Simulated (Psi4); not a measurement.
**wB97M-V/def2-SVPD run of C2HF3 (SMILES FC=C(F)F)**

What is the vertical ionisation energy of C2HF3 at wB97M-V/def2-SVPD? 

The calculation is run with Psi4 1.11.

1 further run of the same task is left out (set aside as unsound or not needed).

**Experimental background.**

A reference work gives 0 K onsets for three dissociative photoionization channels of the gas. Formation of CHF₂⁺ + CF begins at 13.856 ± 0.007 eV, of CF⁺ + CHF₂ at 14.16 ± 0.03 eV, and of CHF⁺ + CF₂ at 14.54 ± 0.02 eV [1]. The first two channels give the same pair of fragments, which requires an atom to migrate between the carbons before the C–C bond breaks, and differ only in which fragment carries the charge, so their separation of 0.30 eV is the amount by which the ionisation energy of CF exceeds that of CHF₂. All three onsets include zero-point energy. The fragments hold less of it than the parent molecule, which places the onsets below purely electronic reaction energies by roughly 0.1–0.3 eV, more than the quoted uncertainties.

The gas-phase enthalpy of formation derived from photoionization onsets is −494.6 ± 4.8 kJ/mol at 0 K and −499.9 ± 4.8 kJ/mol at 298 K [1]. These are one determination expressed at two temperatures, not two independent results.

Reference works also give a first ionisation potential of 10.14 eV [2] and a proton affinity of 699.4 kJ/mol [3], the latter being the enthalpy released when the molecule takes up a proton.

For the magnitude of the electric dipole moment, two reference works give 1.32 D [4] and 1.40 D [5], a difference of 0.08 D, or about 6%. The higher value carries a lower accuracy grade in its source.

Sources

[1] a printed reference work, on dissociative photoionization thermochemistry of fluorinated ethenes
[2] a printed reference work, on ionization potentials of molecular species
[3] a printed reference work, on gas-phase proton affinities of small molecules
[4] a printed reference work, on electric dipole moments of small molecules
[5] a printed reference work, on selected electric dipole moments of small molecules

The runs below aren't set against these values.

### Step 1. The structure to begin with

C2HF3 has 6 atoms, charge 0, and is taken as a singlet. SMILES: `FC=C(F)F`. Geometry: relaxed at PBE0-D4/def2-TZVP.

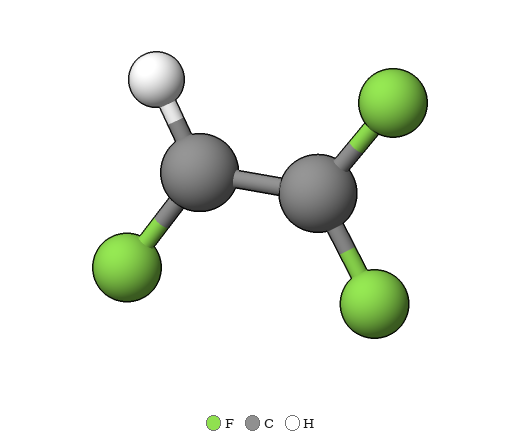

The structure, seen from a chosen angle (fluorine green, carbon grey, hydrogen white).

### Step 2. The energy at wB97M-V/def2-SVPD

input.dat reads:

```
memory 1600 MB

molecule {
  F     -0.886000    -0.775600     1.311900
  C     -0.353300     0.181600     0.553600
  C      0.342700    -0.121300    -0.526600
  F      0.577800    -1.334100    -0.955300
  F      0.885500     0.787000    -1.303100
  H     -0.524600     1.198400     0.873400
  symmetry c1
}

set {
  basis                def2-SVPD
  puream               true
  e_convergence        1e-09
  d_convergence        1e-08
  scf_type             pk
  dft_radial_points    99
  dft_spherical_points 590
}

E, wfn = energy('wb97m-v', return_wfn=True)
print_variables()
```

On the command line:

```
$ psi4 -i input.dat -o output.dat -n 1
```

output.dat, cut to the lines that bear on the results:

```text
[...]
  Running in c1 symmetry.
[...]
  Nuclear repulsion =  173.973934715587177
[...]
  Multiplicity = 1
[...]
  Nalpha       = 20
  Nbeta        = 20
[...]
    Number of basis functions: 117
[...]
   @RKS iter   1:  -375.85783877422153   -2.72018e-01   3.52899e-03 DIIS/ADIIS
[...]
   @RKS iter  13:  -375.92628230144737   -1.59162e-12   1.12017e-09 DIIS
[...]
    Orbital Energies [Eh]
    ---------------------
    Doubly Occupied:
       1A    -24.982773     2A    -24.982264     3A    -24.956030
       4A    -10.549888     5A    -10.463905     6A     -1.436293
       7A     -1.376558     8A     -1.367402     9A     -0.921489
      10A     -0.781260    11A     -0.726826    12A     -0.707887
      13A     -0.672819    14A     -0.643359    15A     -0.599243
      16A     -0.592969    17A     -0.587330    18A     -0.565679
      19A     -0.518343    20A     -0.369759
[...]
  @RKS Final Energy:  -375.92628230144737
   => Energetics <=
    Nuclear Repulsion Energy =            173.9739347155871769
    One-Electron Energy =                -864.7843314263097909
    Two-Electron Energy =                 345.7193525845332260
    DFT Exchange-Correlation Energy =     -30.9992532042683671
    Empirical Dispersion Energy =           0.0000000000000000
    VV10 Nonlocal Energy =                  0.1640150290104277
    Total Energy =                       -375.9262823014473724
[...]
 Multipole Moments:
 ------------------------------------------------------------------------------------
     Multipole            Electronic (a.u.)      Nuclear  (a.u.)        Total (a.u.)
 ------------------------------------------------------------------------------------
 L = 1.  Multiply by 2.5417464519 to convert [e a0] to [Debye]
 Dipole X            :          0.7504593           -0.7984015           -0.0479422
 Dipole Y            :         -1.3403339            1.8358430            0.4955091
 Dipole Z            :         -1.2228413            1.3244476            0.1016063
 Magnitude           :                                                    0.5080862
[...]
```

It took 2.3 min on 1 thread of Intel Xeon at 2.70GHz, shared host; peak memory 0.89 GiB.

### Step 3. The doublet cation

input.json reads:

```json
{
 "schema_name": "qcschema_input",
 "schema_version": 1,
 "molecule": {
  "schema_name": "qcschema_molecule",
  "schema_version": 2,
  "symbols": ["F", "C", "C", "F", "F", "H"],
  "geometry": [-1.67429735, -1.46567158, 2.4791317, -0.66764024, 0.34317426, 1.04615238, 0.64760914, -0.22922378, -0.99512978, 1.09188375, -2.52108362, -1.80525537, 1.67335248, 1.48721446, -2.46250211, -0.99135032, 2.26464779, 1.6504868],
  "molecular_charge": 1,
  "molecular_multiplicity": 2,
  "fix_symmetry": "c1",
  "fix_com": true,
  "fix_orientation": true
 },
 "driver": "energy",
 "model": {
  "method": "wb97m-v",
  "basis": "def2-SVPD"
 },
 "keywords": {
  "reference": "uks",
  "puream": true,
  "e_convergence": 1e-09,
  "d_convergence": 1e-08,
  "scf_type": "pk",
  "dft_radial_points": 99,
  "dft_spherical_points": 590,
  "maxiter": 100
 }
}
```

On the command line:

```
$ psi4 --qcschema input.json -n 1 --memory 1600MB
```

stdout, cut to the lines that bear on the results:

```text
[...]
  Running in c1 symmetry.
[...]
  Nuclear repulsion =  173.973934946271527
[...]
  Multiplicity = 2
[...]
  Nalpha       = 20
  Nbeta        = 19
[...]
    Number of basis functions: 117
[...]
   @UKS iter   1:  -375.47420322171195    1.11617e-01   3.41995e-03 DIIS/ADIIS
[...]
   @UKS iter  14:  -375.54271717800469   -1.46656e-11   9.77666e-09 DIIS
[...]
   @S^2 Observed:                7.519490408E-01
[...]
    Orbital Energies [Eh]
    ---------------------
    Alpha Occupied:
       1A    -25.275055     2A    -25.272878     3A    -25.263834
       4A    -10.895171     5A    -10.811413     6A     -1.722637
       7A     -1.668653     8A     -1.656497     9A     -1.258413
      10A     -1.063510    11A     -1.013325    12A     -1.002354
      13A     -0.968818    14A     -0.932255    15A     -0.897519
      16A     -0.872639    17A     -0.866809    18A     -0.838560
      19A     -0.810601    20A     -0.695798
    Alpha Virtual:
      21A     -0.219582    22A     -0.159635    23A     -0.131046
      24A     -0.089335    25A     -0.050036    26A     -0.045250
[...]
  @UKS Final Energy:  -375.54271717800469
   => Energetics <=
    Nuclear Repulsion Energy =            173.9739349462715268
    One-Electron Energy =                -853.0746465150180029
    Two-Electron Energy =                 334.1699486900891998
    DFT Exchange-Correlation Energy =     -30.7733239797419103
    Empirical Dispersion Energy =           0.0000000000000000
    VV10 Nonlocal Energy =                  0.1613696803944391
    Total Energy =                       -375.5427171780046933
[...]
 Multipole Moments:
 ------------------------------------------------------------------------------------
     Multipole            Electronic (a.u.)      Nuclear  (a.u.)        Total (a.u.)
 ------------------------------------------------------------------------------------
 L = 1.  Multiply by 2.5417464519 to convert [e a0] to [Debye]
 Dipole X            :         -8.7567932            8.7069130           -0.0498802
 Dipole Y            :         19.9210814          -19.5475160            0.3735654
 Dipole Z            :         14.2455203          -14.1410096            0.1045107
 Magnitude           :                                                    0.3911031
[...]
```

The result, in JSON:

```text
{
 "driver": "energy",
 "model": {
  "method": "wb97m-v",
  "basis": "def2-SVPD"
 },
 "success": true,
 "return_result": -375.5427171780047,
 "properties": {
  "calcinfo_nbasis": 117,
  "calcinfo_nmo": 117,
  "calcinfo_nalpha": 20,
  "calcinfo_nbeta": 19,
  "calcinfo_natom": 6,
  "nuclear_repulsion_energy": 173.97393494627153,
  "return_energy": -375.5427171780047,
  "scf_one_electron_energy": -853.074646515018,
  "scf_two_electron_energy": 334.1699486900892,
  "scf_vv10_energy": 0.16136968039443914,
  "scf_xc_energy": -30.77332397974191,
  "scf_dipole_moment": [-0.049880167907728534, 0.3735654354859257, 0.1045106996892482],
  "scf_total_energy": -375.5427171780047,
  "scf_iterations": 14
 }
}
```

Run time: 3.1 min. Hardware: 1 thread of Intel Xeon at 2.70GHz, shared host; peak memory 0.88 GiB.

### Step 4. Outcome

Level: wB97M-V/def2-SVPD.

```
                                          quantity          value
                       singlet C2HF3: total energy  -375.92628 Eh
                      singlet C2HF3: dipole moment         1.29 D
                        singlet C2HF3: HOMO energy      -10.06 eV
                        singlet C2HF3: LUMO energy        1.44 eV
                      singlet C2HF3: HOMO–LUMO gap       11.50 eV
                      doublet cation: total energy  -375.54272 Eh
doublet cation: HOMO energy (highest over α and β)      -18.93 eV
 doublet cation: LUMO energy (lowest over α and β)      -10.81 eV
                              doublet cation: ⟨S²⟩          0.752
vertical ionisation energy (to the doublet cation)      10.437 eV
```

In words: The vertical ionisation energy comes to 10.44 eV (1007 kJ/mol). −ε(HOMO) before ionisation, 10.06 eV, is 0.38 eV below this ionisation energy.
